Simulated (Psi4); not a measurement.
# GeO (SMILES [O]=[Ge]), step by step

We compute a geometry optimisation (singlet GeO, MP2/pcseg-1), then a single-point energy (doublet GeO+, UMP2/pcseg-1), then a structure relaxation (doublet GeO+, UMP2/pcseg-1), then the energy (singlet GeO, MP2/pcseg-1) of GeO. Input form: a Python script.

The calculation is run with Psi4 1.11.

**Experimental background.**

Germanium monoxide is a closed-shell diatomic with ten valence electrons, isovalent with CO and SiO, and it has a short, strong and polar multiple bond.

The equilibrium Ge–O distance in the X ¹Σ⁺ ground state, compiled from spectroscopy, is 1.625 Å [2]. Two other reference works give 1.651 Å [3] and 1.650 Å [4] for the gaseous molecule. These are old values, too long by about 0.03 Å, and the shorter distance is the one to set beside a computed equilibrium geometry.

The harmonic wavenumber ωₑ of the ground state is 986.49 cm⁻¹, also a compiled spectroscopic value [2]. The observed stretching fundamental of ⁷⁴Ge¹⁶O in an inert gas matrix is 973 cm⁻¹ [5]. The two are different quantities: anharmonicity lowers the fundamental by roughly 9 cm⁻¹, and the matrix can shift it further. A harmonic calculation therefore belongs beside ωₑ.

For the strength of the bond, reference works give 669 kJ/mol [6] and, in an older compilation, a dissociation energy of 6.89 eV [7]; on a common scale they differ by about 4 kJ/mol. Both are somewhat higher than the later accepted value of roughly 660 kJ/mol. The polarity of the bond appears in a total dipole moment of 3.282 D for the gaseous molecule [1].

The compiled standard entropy of the gas, 219.91 J/(mol K) [8], is an old value, lower than later tables by about 4 J/(mol K).

Sources

[1] a printed reference work, on electric dipole moments of small molecules
[2] a printed reference work, on spectroscopic constants of ground-state diatomic molecules
[3] a printed reference work, on bond energies and lengths of gaseous monoxides
[4] a printed reference work, on bond properties of heteronuclear diatomic molecules
[5] a printed reference work, on vibrational frequencies of diatomic molecules and radicals
[6] a printed reference work, on melting points, boiling points and bond dissociation energies
[7] a printed reference work, on electron affinities and diatomic molecule dissociation energies
[8] a printed reference work, on germanium electrode potentials and thermodynamic data

The runs below aren't set against these values.

### Step 1. The structure to begin with

The species is GeO (2 atoms), meant as a singlet with charge 0. As SMILES, `[O]=[Ge]`. The shape is that of a PBE0-D4/def2-TZVP optimisation. The run starts from this shape.

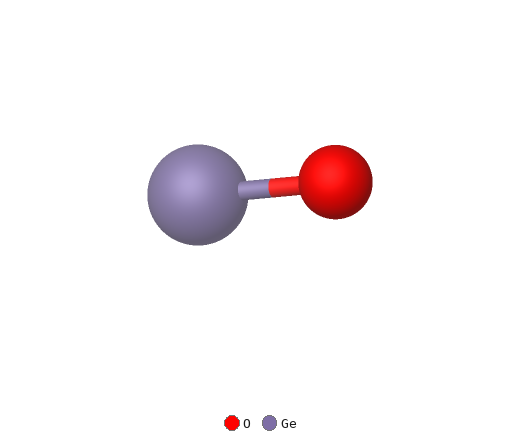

The structure, seen from a chosen angle (oxygen red, germanium purple).

### Step 2. A geometry optimisation at MP2/pcseg-1 (density fitting with def2-universal-jkfit, density fitting for correlation) (run 1)

run.py

```python
import psi4

psi4.set_memory(1600000000)
psi4.set_num_threads(1)
psi4.set_output_file('psi4.out', False)

m = psi4.geometry("""
O      0.000000     0.000000    -0.023040
Ge     0.000000     0.000000     1.599530
symmetry c1
""")

options = {'basis': 'pcseg-1', 'reference': 'rhf', 'freeze_core': 'true', 'df_basis_scf': 'def2-universal-jkfit'}
psi4.set_options(options)

E = psi4.optimize('mp2')
print(f'total energy {E:.8f} hartree = {E * 27.211386:.5f} eV')
print(m.to_string(dtype='xyz', units='Angstrom'))
for k, v in sorted(psi4.core.scalar_variables().items()):
    print(f'{k:45s} {v:18.10f}')
```

Command:

```console
$ python run.py
```

psi4.out:

```text
[...]
  Running in c1 symmetry.
[...]
  Nuclear repulsion =   83.490614230215044
[...]
  Multiplicity = 1
[...]
  Nalpha       = 20
  Nbeta        = 20
[...]
    Number of basis functions: 41
[...]
   @DF-RHF iter   1: -2149.61858694589864   -4.64786e+00   2.01431e-02 DIIS/ADIIS
[...]
   @DF-RHF iter  11: -2149.91147274745117   -4.54747e-13   3.58919e-11 DIIS
[...]
  @DF-RHF Final Energy: -2149.91147274745117
   => Energetics <=
    Nuclear Repulsion Energy =             81.0379570276035963
    One-Electron Energy =               -3159.3488441818931278
    Two-Electron Energy =                 928.3994144068381047
    Total Energy =                      -2149.9114727474516258
[...]
 Multipole Moments:
 ------------------------------------------------------------------------------------
     Multipole            Electronic (a.u.)      Nuclear  (a.u.)        Total (a.u.)
 ------------------------------------------------------------------------------------
 L = 1.  Multiply by 2.5417464519 to convert [e a0] to [Debye]
 Dipole X            :          0.0000000            0.0000000            0.0000000
 Dipole Y            :         -0.0000000            0.0000000           -0.0000000
 Dipole Z            :          4.5523817           -2.7941956            1.7581861
 Magnitude           :                                                    1.7581861
[...]
  -Total Gradient:
     Atom            X                  Y                   Z
    ------   -----------------  -----------------  -----------------
       1        0.000000000000     0.000000000000    -0.000043045596
       2       -0.000000000000    -0.000000000000     0.000043045611
[...]
```

On the terminal:

```text
Optimizer: Optimization complete!
total energy -2150.21028352 hartree = -58510.20201 eV
2
0 1 GeO
O                     0.000000000000     0.000000000000    -1.374307976248
Ge                    0.000000000000     0.000000000000     0.297369974436

CURRENT CORRELATION ENERGY                         -0.2988107715
CURRENT ENERGY                                  -2150.2102835190
CURRENT REFERENCE ENERGY                        -2149.9114727475
CUSTOM SCS-MP2 CORRELATION ENERGY                  -0.2864188726
CUSTOM SCS-MP2 TOTAL ENERGY                     -2150.1978916201
DD SOLVATION ENERGY                                 0.0000000000
HF KINETIC ENERGY                                2151.2008531707
HF POTENTIAL ENERGY                             -4301.1123259181
HF TOTAL ENERGY                                 -2149.9114727475
HF VIRIAL RATIO                                     1.9994006229
MP2 CORRELATION ENERGY                             -0.2988107715
MP2 DOUBLES ENERGY                                 -0.2988107715
MP2 OPPOSITE-SPIN CORRELATION ENERGY               -0.2155560948
MP2 SAME-SPIN CORRELATION ENERGY                   -0.0832546768
MP2 SINGLES ENERGY                                 -0.0000000000
MP2 TOTAL ENERGY                                -2150.2102835190
NUCLEAR REPULSION ENERGY                           81.0379570276
ONE-ELECTRON ENERGY                             -3159.3488441819
OPTIMIZATION ITERATIONS                             2.0000000000
PCM POLARIZATION ENERGY                             0.0000000000
PE ENERGY                                           0.0000000000
SCF ITERATION ENERGY                            -2149.9114727475
SCF ITERATIONS                                     11.0000000000
SCF TOTAL ENERGY                                -2149.9114727475
SCS-MP2 CORRELATION ENERGY                         -0.2864188726
SCS-MP2 TOTAL ENERGY                            -2150.1978916201
TWO-ELECTRON ENERGY                               928.3994144068
```

It took 2.5 s on 1 thread of INTEL XEON PLATINUM 8581C at 2.30GHz (Emerald Rapids), shared host; peak memory 0.23 GiB.

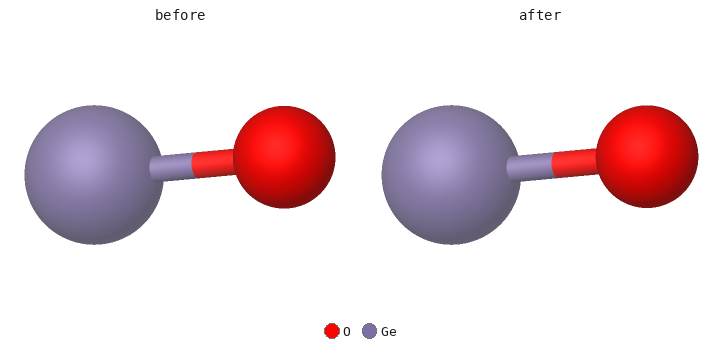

Before and after, at one scale.

After the run. Bond lengths: O1–Ge2 1.672 Å.

### Step 3. The doublet cation: the energy at UMP2/pcseg-1 (density fitting with def2-universal-jkfit, density fitting for correlation) (run 2)

job.py

```python
import psi4

psi4.set_memory('1600 MB')
psi4.set_num_threads(1)
psi4.core.set_output_file('output.dat', False)

mol = psi4.geometry("""
1 2
O      0.00000000     0.00000000    -0.11983131
Ge     0.00000000     0.00000000     3.03918228
units au
""")

psi4.set_options(dict(reference='uhf', freeze_core='true', df_basis_scf='def2-universal-jkfit'))

energy_value, wavefunction = psi4.energy("mp2/pcseg-1", return_wfn=True)
print('E =', round(energy_value, 9))
```

Command:

```console
$ python job.py
```

output.dat:

```text
[...]
  Running in c2v symmetry.
[...]
  Nuclear repulsion =   81.037954635706399
[...]
  Multiplicity = 2
[...]
  Nalpha       = 20
  Nbeta        = 19
[...]
    Number of basis functions: 41
[...]
   @DF-UHF iter   1: -2149.27448688652385   -4.41434e+00   3.48966e-02 DIIS/ADIIS
[...]
   @DF-UHF iter  16: -2149.55585324951880   -1.90994e-11   5.54178e-09 DIIS
[...]
   @S^2 Observed:                7.998497815E-01
[...]
  @DF-UHF Final Energy: -2149.55585324951880
   => Energetics <=
    Nuclear Repulsion Energy =             81.0379546357063987
    One-Electron Energy =               -3145.9120807755416536
    Two-Electron Energy =                 915.3182728903168481
    Total Energy =                      -2149.5558532495188047
  UHF NO Occupations:
  HONO-2 :    4 B1 1.9949914
  HONO-1 :   10 A1 1.9858490
  HONO-0 :   11 A1 1.0000000
  LUNO+0 :   12 A1 0.0141510
  LUNO+1 :    5 B1 0.0050086
[...]
 Multipole Moments:
 ------------------------------------------------------------------------------------
     Multipole            Electronic (a.u.)      Nuclear  (a.u.)        Total (a.u.)
 ------------------------------------------------------------------------------------
 L = 1.  Multiply by 2.5417464519 to convert [e a0] to [Debye]
 Dipole X            :          0.0000000            0.0000000            0.0000000
 Dipole Y            :          0.0000000            0.0000000            0.0000000
 Dipole Z            :          4.0815804           -2.7941957            1.2873848
 Magnitude           :                                                    1.2873848
[...]
```

The script printed:

```text
E = -2149.780481186
```

It took 1.5 s on 1 thread of INTEL XEON PLATINUM 8581C at 2.30GHz (Emerald Rapids), shared host; peak memory 0.2 GiB.

### Step 4. The doublet cation: a structure relaxation at UMP2/pcseg-1 (density fitting with def2-universal-jkfit, density fitting for correlation) (run 3)

run.py

```python
import psi4

psi4.set_memory('1600 MB')
psi4.set_num_threads(1)
psi4.core.set_output_file('psi4.out', False)

m = psi4.geometry("""
1 2
O      0.000000     0.000000    -0.063412
Ge     0.000000     0.000000     1.608266
units angstrom
symmetry c1
""")

psi4.set_options({
    'basis': 'pcseg-1',
    'reference': 'uhf',
    'freeze_core': 'true',
    'df_basis_scf': 'def2-universal-jkfit',
})

E, wfn = psi4.optimize("mp2", molecule=m, return_wfn=True)
print(f'mp2 energy: {E:.10f} Eh')
print(m.to_string(dtype='xyz', units='Angstrom'))
for k, v in sorted(psi4.core.scalar_variables().items()):
    print(f'{k:45s} {v:18.10f}')
```

Command:

```console
$ python run.py
```

psi4.out:

```text
[...]
  Running in c1 symmetry.
[...]
  Nuclear repulsion =   81.037954636909745
[...]
  Multiplicity = 2
[...]
  Nalpha       = 20
  Nbeta        = 19
[...]
    Number of basis functions: 41
[...]
   @DF-UHF iter   1: -2149.27448688614140   -4.41434e+00   2.03384e-02 ADIIS/DIIS
[...]
	Warning: cc_lambda option is changed to TRUE
	For this residual convergence, default PCG convergence is:     1.00e-07
[...]
	DF-SCS-MP2 Total Energy (a.u.)     : -2149.77395972121894
	DF-SOS-MP2 Total Energy (a.u.)     : -2149.77069898661421
[...]
	Warning: cc_lambda option is changed to TRUE
	For this residual convergence, default PCG convergence is:     1.00e-07
[...]
   @DF-UHF iter  14: -2149.55649006653766   -4.54747e-13   3.79235e-11 DIIS
[...]
   @S^2 Observed:                8.007313277E-01
[...]
  @DF-UHF Final Energy: -2149.55649006653766
   => Energetics <=
    Nuclear Repulsion Energy =             80.0670212044121428
    One-Electron Energy =               -3143.9626048275049470
    Two-Electron Energy =                 914.3390935565557811
    Total Energy =                      -2149.5564900665372079
  UHF NO Occupations:
  HONO-2 :   18  A 1.9947269
  HONO-1 :   19  A 1.9859434
  HONO-0 :   20  A 1.0000000
  LUNO+0 :   21  A 0.0140566
  LUNO+1 :   22  A 0.0052731
[...]
	DF-SCS-MP2 Total Energy (a.u.)     : -2149.77436508658184
	DF-SOS-MP2 Total Energy (a.u.)     : -2149.77118850727584
	DF-SCS(N)-MP2 Total Energy (a.u.)  : -2149.66046300274093
[...]
	DF-MP2 Total Energy (a.u.)         : -2149.78071824519338
[...]
    Final optimized geometry and variables:
    Molecular point group: c1
    Full point group: C_inf_v
    Geometry (in Angstrom), charge = 1, multiplicity = 2:
    O            0.000000000000     0.000000000000    -1.390973574970
    GE           0.000000000000     0.000000000000     0.300976042910
[...]
```

The script printed:

```text
Some dependencies such as QCElemental have not yet finished migration to pydantic v2. If issues are encountered please downgrade pydantic or upgrade QCElemental as appropriate
Optimizer: Optimization complete!
mp2 energy: -2149.7807182452 Eh
2
1 2 GeO
O                     0.000000000000     0.000000000000    -1.390973574970
Ge                    0.000000000000     0.000000000000     0.300976042910

CURRENT CORRELATION ENERGY                         -0.2242281787
CURRENT ENERGY                                  -2149.7807182452
CURRENT REFERENCE ENERGY                        -2149.5564900665
DD SOLVATION ENERGY                                 0.0000000000
HF KINETIC ENERGY                                2151.0467213723
HF POTENTIAL ENERGY                             -4300.6032114388
HF TOTAL ENERGY                                 -2149.5564900665
HF VIRIAL RATIO                                     1.9993072064
MP2 CORRELATION ENERGY                             -0.2242281787
MP2 DOUBLES ENERGY                                 -0.2242281787
MP2 OPPOSITE-SPIN CORRELATION ENERGY               -0.1651526467
MP2 SAME-SPIN CORRELATION ENERGY                   -0.0590755319
MP2 SINGLES ENERGY                                  0.0000000000
MP2 TOTAL ENERGY                                -2149.7807182452
NUCLEAR REPULSION ENERGY                           80.0670212044
ONE-ELECTRON ENERGY                             -3143.9626048275
OPTIMIZATION ITERATIONS                             3.0000000000
PCM POLARIZATION ENERGY                             0.0000000000
PE ENERGY                                           0.0000000000
SCF ITERATION ENERGY                            -2149.5564900665
SCF ITERATIONS                                     14.0000000000
SCF TOTAL ENERGY                                -2149.5564900665
SCS(N)-MP2 CORRELATION ENERGY                      -0.1039729362
SCS(N)-MP2 TOTAL ENERGY                         -2149.6604630027
SCS-MP2 CORRELATION ENERGY                         -0.2178750200
SCS-MP2 TOTAL ENERGY                            -2149.7743650866
SOS-MP2 CORRELATION ENERGY                         -0.2146984407
SOS-MP2 TOTAL ENERGY                            -2149.7711885073
TWO-ELECTRON ENERGY                               914.3390935566
```

Run time: 5.4 s. Hardware: 1 thread of INTEL XEON PLATINUM 8581C at 2.30GHz (Emerald Rapids), shared host; peak memory 0.64 GiB.

The path in brief:

| step | energy from the first frame kept (eV) | largest force (eV/Å) |
| --- | --- | --- |
| 0 | 0.0000 | 0.6414 |
| 1 | -0.0062 | 0.1136 |
| 2 | -0.0065 | 0.0055 |

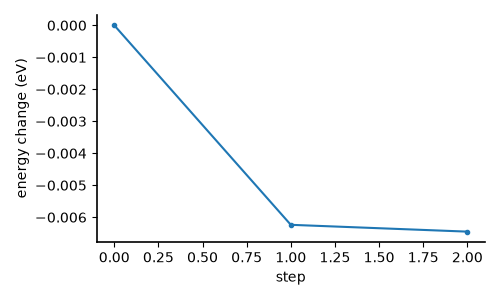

Energy along the run.

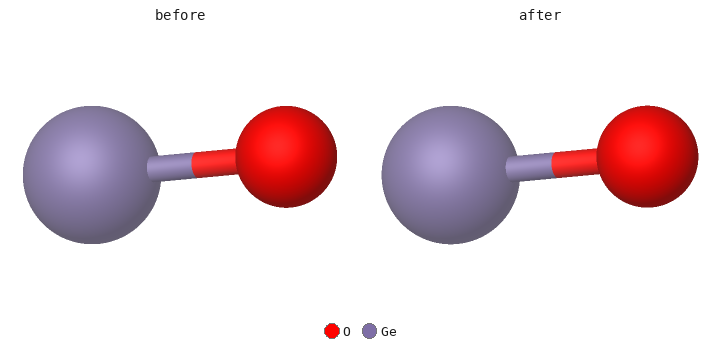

Before and after, at one scale.

After the run. Bond lengths: O1–Ge2 1.692 Å.

### Step 5. A single-point energy at MP2/pcseg-1 (density fitting with def2-universal-jkfit, density fitting for correlation) (run 4)

calc.py

```python
import psi4

psi4.set_memory('1600 MB')
psi4.set_num_threads(1)
psi4.core.set_output_file('run.log', False)

molecule = psi4.geometry("""
O      0.000000     0.000000    -0.080078
Ge     0.000000     0.000000     1.611872
units angstrom
""")

psi4.set_options({
    'basis': 'pcseg-1',
    'freeze_core': 'true',
    'df_basis_scf': 'def2-universal-jkfit',
})

result, w = psi4.energy('mp2', return_wfn=True)
print(f'mp2 energy: {result:.10f} Eh')
```

Command:

```console
$ python calc.py
```

run.log:

```text
[...]
  Running in c2v symmetry.
[...]
  Nuclear repulsion =   80.067003121557988
[...]
  Multiplicity = 1
[...]
  Nalpha       = 20
  Nbeta        = 20
[...]
    Number of basis functions: 41
[...]
   @DF-RHF iter   1: -2149.61875076735669   -4.80096e+00   3.42058e-02 ADIIS/DIIS
[...]
   @DF-RHF iter  11: -2149.90890870080466   -1.36424e-12   3.82091e-09 DIIS
[...]
  @DF-RHF Final Energy: -2149.90890870080466
   => Energetics <=
    Nuclear Repulsion Energy =             80.0670031215579883
    One-Electron Energy =               -3157.3604707953104480
    Two-Electron Energy =                 927.3845589729477297
    Total Energy =                      -2149.9089087008046590
[...]
 Multipole Moments:
 ------------------------------------------------------------------------------------
     Multipole            Electronic (a.u.)      Nuclear  (a.u.)        Total (a.u.)
 ------------------------------------------------------------------------------------
 L = 1.  Multiply by 2.5417464519 to convert [e a0] to [Debye]
 Dipole X            :          0.0000000            0.0000000            0.0000000
 Dipole Y            :          0.0000000            0.0000000            0.0000000
 Dipole Z            :          4.6300308           -2.8280801            1.8019506
 Magnitude           :                                                    1.8019506
[...]
```

Standard output:

```text
mp2 energy: -2150.2099873870 Eh
```

Run time: 1.3 s. Hardware: 1 thread of INTEL XEON PLATINUM 8581C at 2.30GHz (Emerald Rapids), shared host; peak memory 0.2 GiB.

### Step 6. Summary of results

| quantity | value |
| --- | --- |
| run 1, MP2/pcseg-1: total energy at the end | -2150.21028 Eh |
| run 1, MP2/pcseg-1: correlation energy (10 core orbitals frozen) | -298.8 mEh |
| run 1, MP2/pcseg-1: bond length | 1.672 Å |
| doublet cation, run 2: total energy | -2149.78048 Eh |
| doublet cation, run 2: HOMO energy (Hartree–Fock orbitals) (highest over α and β) | -20.75 eV |
| doublet cation, run 2: LUMO energy (Hartree–Fock orbitals) (lowest over α and β) | -7.84 eV |
| doublet cation, run 2: correlation energy (10 core orbitals frozen) | -224.6 mEh |
| doublet cation, run 2: ⟨S²⟩ of the reference determinant | 0.800 |
| doublet cation, run 3: total energy at the end | -2149.78072 Eh |
| doublet cation, run 3: HOMO energy (Hartree–Fock orbitals) (highest over α and β) | -20.59 eV |
| doublet cation, run 3: LUMO energy (Hartree–Fock orbitals) (lowest over α and β) | -7.78 eV |
| doublet cation, run 3: correlation energy (10 core orbitals frozen) | -224.2 mEh |
| doublet cation, run 3: bond length | 1.692 Å |
| doublet cation, run 3: ⟨S²⟩ of the reference determinant | 0.801 |
| run 4, MP2/pcseg-1: total energy | -2150.20999 Eh |
| run 4, MP2/pcseg-1: HOMO energy (Hartree–Fock orbitals) | -11.57 eV |
| run 4, MP2/pcseg-1: LUMO energy (Hartree–Fock orbitals) | 0.71 eV |
| run 4, MP2/pcseg-1: HOMO–LUMO gap (Hartree–Fock orbitals) | 12.28 eV |
| run 4, MP2/pcseg-1: correlation energy (10 core orbitals frozen) | -301.1 mEh |
| adiabatic ionisation energy (to the doublet cation, no zero-point term) | 11.689 eV |

What this shows: The adiabatic ionisation energy (to the doublet cation, no zero-point term) is 11.69 eV (1128 kJ/mol). The optimisation (run 1, MP2/pcseg-1) took 2 steps and changed the energy by -0.053 eV. The optimisation (doublet cation, run 3) took 3 steps and changed the energy by -0.006 eV.
